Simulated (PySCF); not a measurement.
# ICl (iodine monochloride): wB97X/def2-TZVP (core potential)

What is the vertical ionisation energy of ICl (iodine monochloride) at wB97X/def2-TZVP (core potential)? Input form: a Python script.

The results are computed with PySCF 2.14.0.

3 further runs of the same task are left out: 3 set aside as unsound or not needed.

**Experimental background.**

All values here are compiled ones from reference works and refer to the gas.

Thermochemistry gives a small positive enthalpy of formation from the elements. At 298 K it is 17.5 ± 0.1 kJ/mol [2], and another compilation has a standard value of 4.25 kcal/mol [1], about 18 kJ/mol. At 0 K the values are 19.1 ± 0.1 kJ/mol [2] and 4.574 ± 0.025 kcal/mol [3], which agree within their uncertainties. The reference state of iodine is the crystal, so a calculated formation enthalpy also needs the energy of solid iodine; the dissociation energy avoids this.

For dissociation into atoms, compiled thermochemical data give 49.6 kcal/mol at 298 K [4]. This is slightly low for that temperature, where the usual value is a little over 50 kcal/mol. Other compilations give an experimental bond energy of 50.5 kcal/mol [5] and a dissociation energy of 2.16 eV [6], about 50 kcal/mol. A static calculation without spin-orbit coupling overestimates the dissociation energy by roughly 0.35 eV, mostly because it misses the fine-structure lowering of the free iodine atom, and by a further 0.02 eV or so if zero-point energy is omitted.

Ionisation of the molecule requires 10.088 ± 0.01 eV [2].

For the bond length, a compilation based mainly on molecular spectroscopy gives 2.32 Å [7], and another gives 2.3207 Å [8].

Hyperfine structure in the microwave rotational spectrum gives a ³⁵Cl quadrupole coupling constant, eQq/h, of −82.5 MHz [10]; the same magnitude appears in a second compilation [9]. This is an older result, and later work gives about −86 MHz. For ¹²⁷I the compiled magnitude is 2944 MHz [9], also an old value, with later measurements slightly smaller.

Sources

[1] a printed reference work, on standard formation enthalpies of inorganic substances
[2] a printed reference work, on gas-phase ionization energies and ion thermochemistry of chlorine compounds
[3] a printed reference work, on enthalpies of formation of small gas molecules
[4] a printed reference work, on bond dissociation energies of gaseous molecules
[5] a printed reference work, on polar covalence and bond energies of gaseous halides
[6] a printed reference work, on electron affinities and diatomic molecule dissociation energies
[7] a printed reference work, on bond energies and bond lengths of simple molecules
[8] a printed reference work, on bond force constants and lengths of diatomic molecules
[9] a printed reference work, on nuclear quadrupole coupling in diatomic halides
[10] a printed reference work, on nuclear quadrupole coupling constants and chemical bonding

The runs below aren't set against these values.

### 1 The system as given

ICl: 2 atoms, total charge 0, spin state singlet. As SMILES, `ClI`. The coordinates come from a PBE0-D4/def2-TZVP relaxation.

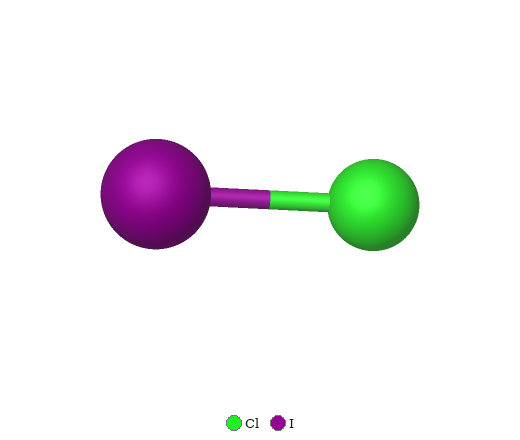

Viewed from a chosen angle; chlorine green, iodine purple.

### 2 The energy at wB97X/def2-TZVP (core potential)

Input file calc.py:

```python
from pyscf import gto, dft

mol = gto.M(
    atom='''
Cl     0.000000     0.000000    -0.004875
I      0.000000     0.000000     4.363567
''',
    ecp={'I': 'def2-svp'},
    charge=0,
    max_memory=1860,
    verbose=3,
    unit='bohr',
    basis='def2-tzvp',
)

mf = dft.RKS(mol)
mf.xc = 'wb97x'
mf.conv_tol = 1e-10
mf.grids.level = 5
mf.kernel()
if not mf.converged:
    mf = mf.newton().run(mf.mo_coeff, mf.mo_occ)

e_final = mf.e_tot
print('E = %.10f Eh' % e_final)
```

Run with:

```sh
$ OMP_NUM_THREADS=1 python calc.py
```

Standard output:

```text
converged SCF energy = -757.960540588737
E = -757.9605405887 Eh
```

Run time: 14 s. Hardware: 1 thread of Arm Neoverse V2, shared host; peak memory 0.41 GiB.

### 3 The doublet cation, same level

Input file job.py:

```python
from pyscf import gto, dft

mol = gto.M(
    atom=[
    ('Cl', (-0.000000, 0.000000, -0.002580)),
    ('I', (0.000000, -0.000000, 2.309100)),
],
    verbose=3,
    max_memory=1860,
    charge=1,
    ecp={'I': 'def2-svp'},
    basis='def2-tzvp',
    spin=1,
)

mf = dft.UKS(mol, xc='wb97x')
mf.conv_tol = 1e-10
mf.grids.level = 5
mf.kernel()
if not mf.converged:
    mf = mf.newton().run(mf.mo_coeff, mf.mo_occ)

e_final = mf.e_tot
print('E = %.10f Eh' % e_final)
```

Run with:

```sh
$ OMP_NUM_THREADS=1 python job.py
```

Standard output:

```text
WARN: HOMO -0.763925318939662 >= LUMO -0.763925318939678

converged SCF energy = -757.582843283125  <S^2> = 0.75470309  2S+1 = 2.0046976
E = -757.5828432831 Eh
```

Wall time 26 s (1 thread of Arm Neoverse V2, shared host); peak memory 0.42 GiB.

### 4 What came out

Level: wB97X/def2-TZVP (core potential).

| quantity | value |
| --- | --- |
| singlet ICl: total energy | -757.96054 Eh |
| singlet ICl: dipole moment | 1.29 D |
| singlet ICl: HOMO energy | -10.06 eV |
| singlet ICl: LUMO energy | -1.23 eV |
| singlet ICl: HOMO–LUMO gap | 8.82 eV |
| doublet cation: total energy | -757.58284 Eh |
| doublet cation: HOMO energy (highest over α and β) | -17.00 eV |
| doublet cation: LUMO energy (lowest over α and β) | -10.61 eV |
| doublet cation: ⟨S²⟩ | 0.755 |
| vertical ionisation energy (to the doublet cation) | 10.278 eV |

Removing an electron at fixed nuclei costs 10.28 eV (237 kcal/mol). The negative HOMO energy of the first species, 10.06 eV, lies 0.22 eV below that difference.
